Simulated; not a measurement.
# AlO (SMILES [O]=[Al]): USVWN5/6-31G

Aim: the vertical ionisation energy of AlO at USVWN5/6-31G, from 2 runs. 

Program for the calculation: unnamed code.

48 further runs of the same task are left out: 2 that didn't finish, 46 set aside as unsound or not needed.

**Experimental background.**

Q: How long is the bond?
A: A compiled value for the doublet Σ ground state is 1.6176 Å [4].

Q: What is known of its rotation and vibration?
A: For ²⁷Al¹⁶O in its ²Σ⁺ ground state, the compiled equilibrium rotational constant B_e is 0.6413856 cm⁻¹ [5]. The harmonic wavenumber ω_e is given as 979.49 cm⁻¹ [5] and 979.2 cm⁻¹ [1]. Both are harmonic constants, to be set beside a harmonic calculation; anharmonicity puts the observed fundamental lower by roughly 14 cm⁻¹.

Q: How strong is the bond?
A: Compiled spectroscopic data give D₀ = 4.23 × 10⁴ cm⁻¹, counted from the ground vibrational state [1]; this is about 5.2 eV. Two older compiled values lie on either side, at 106 kcal/mol (about 4.6 eV) [2] and 5.98 eV [3]. The first is preferred, since later determinations fall near 5.3 eV and the older two miss them widely.

Q: What separates D₀ from a calculated well depth?
A: Zero-point energy makes the well depth larger than D₀ by about 0.06 eV. A calculation without spin-orbit coupling adds roughly 0.02 eV more, because it misses the lowering of the separated atoms.

Q: What is the enthalpy of formation?
A: Compiled values for the gas are 91.2 kJ/mol [6] and 83.68 kJ/mol [7]. Both are old, and later evaluations are lower, near 67 kJ/mol.

Sources

[1] a printed reference work, on spectroscopic constants of ground-state diatomic molecules
[2] a printed reference work, on flame atomization and dissociation of metal compounds
[3] a printed reference work, on flame emission and atomic absorption spectrometry
[4] a printed reference work, on bond properties of heteronuclear diatomic molecules
[5] a printed reference work, on spectroscopic constants of diatomic molecules
[6] a printed reference work, on standard thermodynamic properties of inorganic substances
[7] a printed reference work, on thermochemical data of aluminium and boron compounds

The runs below aren't set against these values.

### Step 1. The system as given

AlO: 2 atoms, total charge 0, spin state doublet. SMILES: `[O]=[Al]`. Geometry: relaxed at PBE0-D4/def2-TZVP.

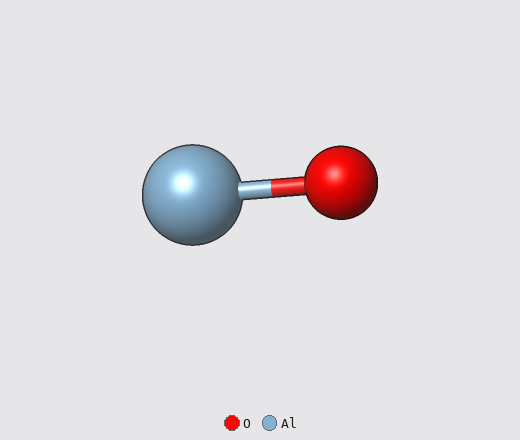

The structure, seen from a chosen angle (oxygen red, aluminium light blue).

### Step 2. The energy at USVWN5/6-31G

Contents of job.yaml:

```yaml
crystal:
  periodic: [false, false, false]
  atoms:
    - symbol: O
      position_ang: [0.000000, -0.000000, -0.024920]
    - symbol: Al
      position_ang: [-0.000000, 0.000000, 1.594970]
basis:
  gaussian:
    orbitals: 6-31G
accuracy: high
hamiltonian:
  xc: {name: SVWN5}
total_charge: 0
magnetization:
  spin_polarized: true
  initial_magnetization: 1
```

On the command line:

```bash
dft run job.yaml --threads 1 --pin off --max-ram 3480MiB --events-out events.jsonl --progress --plain --runs-dir runs
```

What it wrote:

```text
Warning: RAYON_NUM_THREADS=1 ignored (pool sized by the plan → 1); use --threads N
Functional definition: SVWN5
  name "SVWN5"
  exchange = slater_x
  correlation = vwn5_c
414 factors; integrals over basis functions are off by at most 2.8e-9 eV
mean field evaluation 1: about -8584.0761 eV, gradient 5.4e1 eV
mean field evaluation 2: about -8371.3452 eV, gradient 1.3e2 eV
mean field evaluation 4: about -8595.0334 eV, gradient 2.4e1 eV
mean field evaluation 8: about -8598.1969 eV, gradient 1.4e-1 eV
mean field evaluation 16: about -8598.1943 eV, gradient 4.0e-5 eV
mean field evaluation 32: about -8597.4777 eV, gradient 2.8e0 eV
mean field -8598.19431227 eV, -315.9778129105 hartree, gradient 2.6e-8 eV, S^2 0.751590; 3 other end points of the search recorded, 0 dependent functions left out
reference -8598.19431481 eV, -315.9778130038 hartree; 11, 10 occupied and 11, 12 virtual orbitals, 414 factors
Total energy: -8598.19431481 eV, -315.9778130038 hartree
```

Wall time 0.97 s (1 thread of Intel Xeon Platinum 8488C (Sapphire Rapids), shared host); peak memory 0.11 GiB.

### Step 3. The singlet cation

Contents of run.yaml:

```yaml
crystal:
  periodic: [false, false, false]
  atoms:
    - {symbol: O, position_ang: [0.000000, -0.000000, -0.024920]}
    - {symbol: Al, position_ang: [-0.000000, 0.000000, 1.594970]}
basis:
  gaussian:
    orbitals: 6-31G
total_charge: 1
hamiltonian:
  xc: {name: SVWN5}
accuracy: high
```

On the command line:

```bash
dft run run.yaml --threads 1 --pin off --max-ram 3480MiB --events-out events.jsonl --progress --plain --runs-dir runs
```

What it wrote:

```text
Warning: RAYON_NUM_THREADS=1 ignored (pool sized by the plan → 1); use --threads N
[... 4 set-up lines as earlier in the session ...]
414 factors; integrals over basis functions are off by at most 2.8e-9 eV
mean field evaluation 1: about -8547.8779 eV, gradient 1.3e2 eV
mean field evaluation 2: about -8306.7575 eV, gradient 1.9e2 eV
mean field evaluation 4: about -8577.5712 eV, gradient 6.0e1 eV
mean field evaluation 8: about -8587.8818 eV, gradient 9.7e-1 eV
mean field evaluation 16: about -8587.8812 eV, gradient 1.0e-3 eV
mean field evaluation 32: about -8581.9599 eV, gradient 9.3e0 eV
mean field -8587.88118076 eV, -315.5988123180 hartree, gradient 1.5e-8 eV, S^2 0.000000; 3 other end points of the search recorded, 0 dependent functions left out
reference -8587.88118390 eV, -315.5988124334 hartree; 10, 10 occupied and 12, 12 virtual orbitals, 414 factors
Total energy: -8587.88118390 eV, -315.5988124334 hartree
```

Run time: 0.6 s. Hardware: 1 thread of Intel Xeon Platinum 8488C (Sapphire Rapids), shared host.

### Step 4. What came out

Level: USVWN5/6-31G.

```
                                          quantity          value
                         doublet AlO: total energy  -315.97781 Eh
                                 doublet AlO: ⟨S²⟩          0.752
                      singlet cation: total energy  -315.59881 Eh
vertical ionisation energy (to the singlet cation)      10.313 eV
```

What this shows: Removing an electron at fixed nuclei costs 10.31 eV (995 kJ/mol). Only the singlet of the ionised species was computed; a triplet could lie lower.
